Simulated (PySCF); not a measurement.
**One shape, several levels: SiH3 (silyl radical)**

Wanted: a comparison of 6 runs (UHF/3-21G, UBHLYP/cc-pVTZ, UBLYP/cc-pVTZ, UM06-L/cc-pVTZ, USCS-MP2/cc-pVTZ, UCCSD(T)/cc-pVTZ) of SiH3 (silyl radical). 

Program for the calculation: PySCF 2.14.0.

1 further run of the same task is left out (set aside as unsound or not needed). Runs told in other sessions of the task aren't counted.

**What is known from experiment.**

The silyl radical is a pyramid of $C_{3v}$ symmetry with three Si–H bonds and an unpaired electron in a silicon orbital of mixed 3s and 3p character; the values below are compiled ones from reference works. The 3p part of that orbital appears in ESR of the radical isolated in krypton, where the $^{29}\mathrm{Si}$ anisotropic coupling constant $B$ has a magnitude of $24$ G [5]. The isotropic $^{1}\mathrm{H}$ coupling of the matrix-trapped radical is $8.1$ G [6]. In krypton the radical rotates, and the observed $g_\perp = 2.005$ and $g_\parallel = 2.007$ [5] are motional averages, not the principal values of a fixed molecule.

The pyramid inverts through a planar form, and its umbrella mode $\nu_2$ ($A_1$) lies at $727.9\ \mathrm{cm^{-1}}$ in the gas [4]. This is an anharmonic interval in a double-well potential, so a harmonic frequency computed at the pyramidal minimum should lie above it.

For the energy of the bonds, the enthalpy of formation of the gas at $298$ K is given as $205.4 \pm 13$ kJ/mol [1] and as $200.4 \pm 2.5$ kJ/mol [2], which agree within their uncertainties. The $\mathrm{H_2Si{-}H}$ dissociation energy is listed as $268$ kJ/mol [3], which is low against the usual value of about $290$ kJ/mol and is doubtful as a benchmark. Adding an electron to the half-filled orbital releases $1.406$ eV, the electron affinity [3].

Sources

[1] a printed reference work, on heats of formation of free radicals
[2] a printed reference work, on enthalpies of formation of free radicals
[3] a printed reference work, on structure and properties of AH3 type molecules
[4] a printed reference work, on vibrational frequencies of pyramidal XH3 molecules
[5] a printed reference work, on ESR of matrix-isolated Group IV hydride radicals
[6] a printed reference work, on EPR hyperfine couplings of small inorganic radicals

This is context; the session makes no direct comparison.

## Step 1: The system as given

SiH3 has 4 atoms, charge 0, and is taken as a doublet. As SMILES, `[SiH3]`. The Si1–H3 distance was set to 1.883 Å, away from the relaxed value.

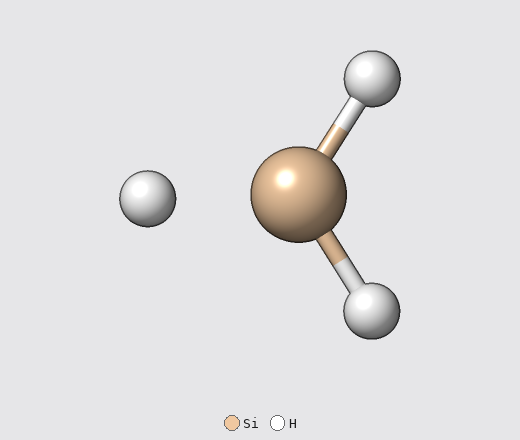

The structure, seen from a chosen angle (silicon light orange, hydrogen white).

## Step 2: A single-point energy at UHF/3-21G (run 1)

Input file run.py:

```python
from pyscf import gto, scf

mol = gto.Mole()
mol.atom = '''
Si     0.617993     0.748235    -0.307343
H      1.337129     2.034534     1.999502
H     -0.368421    -2.648621     0.081995
H     -0.903746     2.217705    -2.043718
'''
mol.max_memory = 1860
mol.spin = 1
mol.basis = '3-21g'
mol.unit = 'bohr'
mol.verbose = 4
mol.build()

calc0 = scf.UHF(mol)
calc0.conv_tol = 1e-10
calc0.kernel()
if not calc0.converged:
    calc0 = calc0.newton().run(calc0.mo_coeff, calc0.mo_occ)

e_final = calc0.e_tot
print('Final energy', e_final)
```

Launch:

```
OMP_NUM_THREADS=1 python run.py
```

The log of the run:

```text
PySCF version 2.14.0

[... 92 lines left out ...]
converged SCF energy = -289.045782316778  <S^2> = 0.76811232  2S+1 = 2.018031
Final energy -289.04578231677795
```

Wall time 1 s (1 thread of AMD EPYC 7R43 (Zen 3), shared host); peak memory 0.098 GiB.

## Step 3: A single-point energy at UBHLYP/cc-pVTZ (run 2)

Input file job.py:

```python
from pyscf import gto, dft

molecule = gto.M(
    atom='''
Si     0.327028     0.395949    -0.162639
H      0.707578     1.076629     1.058091
H     -0.194960    -1.401590     0.043390
H     -0.478242     1.173559    -1.081489
''',
    spin=1,
    max_memory=1860,
    basis='cc-pvtz',
    verbose=4,
    charge=0,
)

calc0 = dft.UKS(molecule, xc='bhandhlyp')
calc0.conv_tol = 1e-10
calc0.grids.level = 5
calc0.kernel()
if not calc0.converged:
    calc0 = calc0.newton().run(calc0.mo_coeff, calc0.mo_occ)

energy = calc0.e_tot
print(f'total energy: {energy:.8f} hartree')
```

Launch:

```
OMP_NUM_THREADS=1 python job.py
```

The log of the run:

```text
PySCF version 2.14.0

[... 98 lines left out ...]
converged SCF energy = -291.201962844719  <S^2> = 0.75277248  2S+1 = 2.0027706
total energy: -291.20196284 hartree
```

It took 9.9 s on 1 thread of AMD EPYC 7R43 (Zen 3), shared host; peak memory 0.36 GiB.

Runs 3 to 4 aren't shown in full; the table further down has their settings and results.

## Step 4: The energy at USCS-MP2/cc-pVTZ (run 5)

Input file job.py:

```python
from pyscf import gto, mp

mol = gto.M(
    atom='''
Si     0.327028     0.395949    -0.162639
H      0.707578     1.076629     1.058091
H     -0.194960    -1.401590     0.043390
H     -0.478242     1.173559    -1.081489
''',
    basis='cc-pvtz',
    verbose=3,
    spin=1,
    max_memory=1860,
)

mf = mol.UHF()
mf.conv_tol = 1e-10
mf.kernel()
if not mf.converged:
    mf = mf.newton().run(mf.mo_coeff, mf.mo_occ)

pt = mp.MP2(mf, frozen=5).run()
energy = mf.e_tot + 1.2 * pt.e_corr_os + pt.e_corr_ss / 3
print('E = %.10f Eh' % energy)
```

Launch:

```
OMP_NUM_THREADS=1 python job.py
```

The log of the run:

```text
converged SCF energy = -290.601992555132  <S^2> = 0.7573041  2S+1 = 2.0072908
E(UMP2) = -290.720094100235  E_corr = -0.118101545102245
E(SCS-UMP2) = -290.731354845637  E_corr = -0.129362290504863
E = -290.7313548456 Eh
```

Run time: 2.5 s. Hardware: 1 thread of AMD EPYC 7R43 (Zen 3), shared host; peak memory 0.15 GiB.

## Step 5: A single-point energy at UCCSD(T)/cc-pVTZ (run 6)

Input file mol.xyz:

```xyz
4
H3Si
Si     0.327028     0.395949    -0.162639
H      0.707578     1.076629     1.058091
H     -0.194960    -1.401590     0.043390
H     -0.478242     1.173559    -1.081489
```

Input file run.py:

```python
from pyscf import gto, scf, cc

mol = gto.M(
    atom='mol.xyz',
    charge=0,
    max_memory=1860,
    verbose=3,
    basis='cc-pvtz',
    spin=1,
)

mf = scf.UHF(mol)
mf.conv_tol = 1e-10
mf.kernel()
if not mf.converged:
    mf = mf.newton().run(mf.mo_coeff, mf.mo_occ)

mycc = cc.CCSD(mf, frozen=5)
mycc.kernel()
e_t = mycc.ccsd_t()
e_tot = mycc.e_tot + e_t
print('E = %.10f Eh' % e_tot)
```

Launch:

```
OMP_NUM_THREADS=1 python run.py
```

The log of the run:

```text
converged SCF energy = -290.601992555132  <S^2> = 0.7573041  2S+1 = 2.0072908
E(UCCSD) = -290.7485139629712  E_corr = -0.146521407838775
UCCSD(T) correction = -0.00401755774967973
E = -290.7525315207 Eh
```

It took 18 s on 1 thread of AMD EPYC 7R43 (Zen 3), shared host; peak memory 1.2 GiB.

## Step 6: Overview of the runs

```csv
run,level,integration grid,frozen core orbitals,energy (Eh),dipole moment (D) of the reference,HOMO energy (eV),LUMO energy (eV),wall time
1,UHF/3-21G,–,–,-289.045782,0.61,-8.78,1.22,1 s
2,UBHLYP/cc-pVTZ,5,–,-291.201963,0.65,-6.98,-1.60,9.9 s
3,UBLYP/cc-pVTZ,5,–,-291.198651,0.58,-4.86,-3.37,8.7 s
4,UM06-L/cc-pVTZ,5,–,-291.201586,0.62,-5.14,-3.25,19 s
5,USCS-MP2/cc-pVTZ,–,5,-290.731355,0.75,-8.82,1.32,2.5 s
6,UCCSD(T)/cc-pVTZ,–,5,-290.752532,0.75,-8.82,1.32,18 s
```

## Step 7: Results

| quantity | value |
| --- | --- |
| run 6: total energy | -290.75253 Eh |
| run 6: dipole moment (Hartree–Fock density) | 0.75 D |
| run 6: HOMO energy (Hartree–Fock orbitals) (highest over α and β) | -8.82 eV |
| run 6: LUMO energy (Hartree–Fock orbitals) (lowest over α and β) | 1.32 eV |
| run 6: correlation energy (5 core orbitals frozen) | -150.5 mEh |
| run 6: (T) correction | -4.02 mEh |
| run 6: ⟨S²⟩ of the reference determinant | 0.757 |
| run 6: T1 diagnostic | 0.017 |

What this shows: Over runs 1, 2, 3, 4 the dipole moment (its size) runs from 0.58 D (UBLYP/cc-pVTZ) to 0.65 D (UBHLYP/cc-pVTZ). Totals of different functionals can't be ranked against each other. All runs together took 59 s, the longest 19 s.
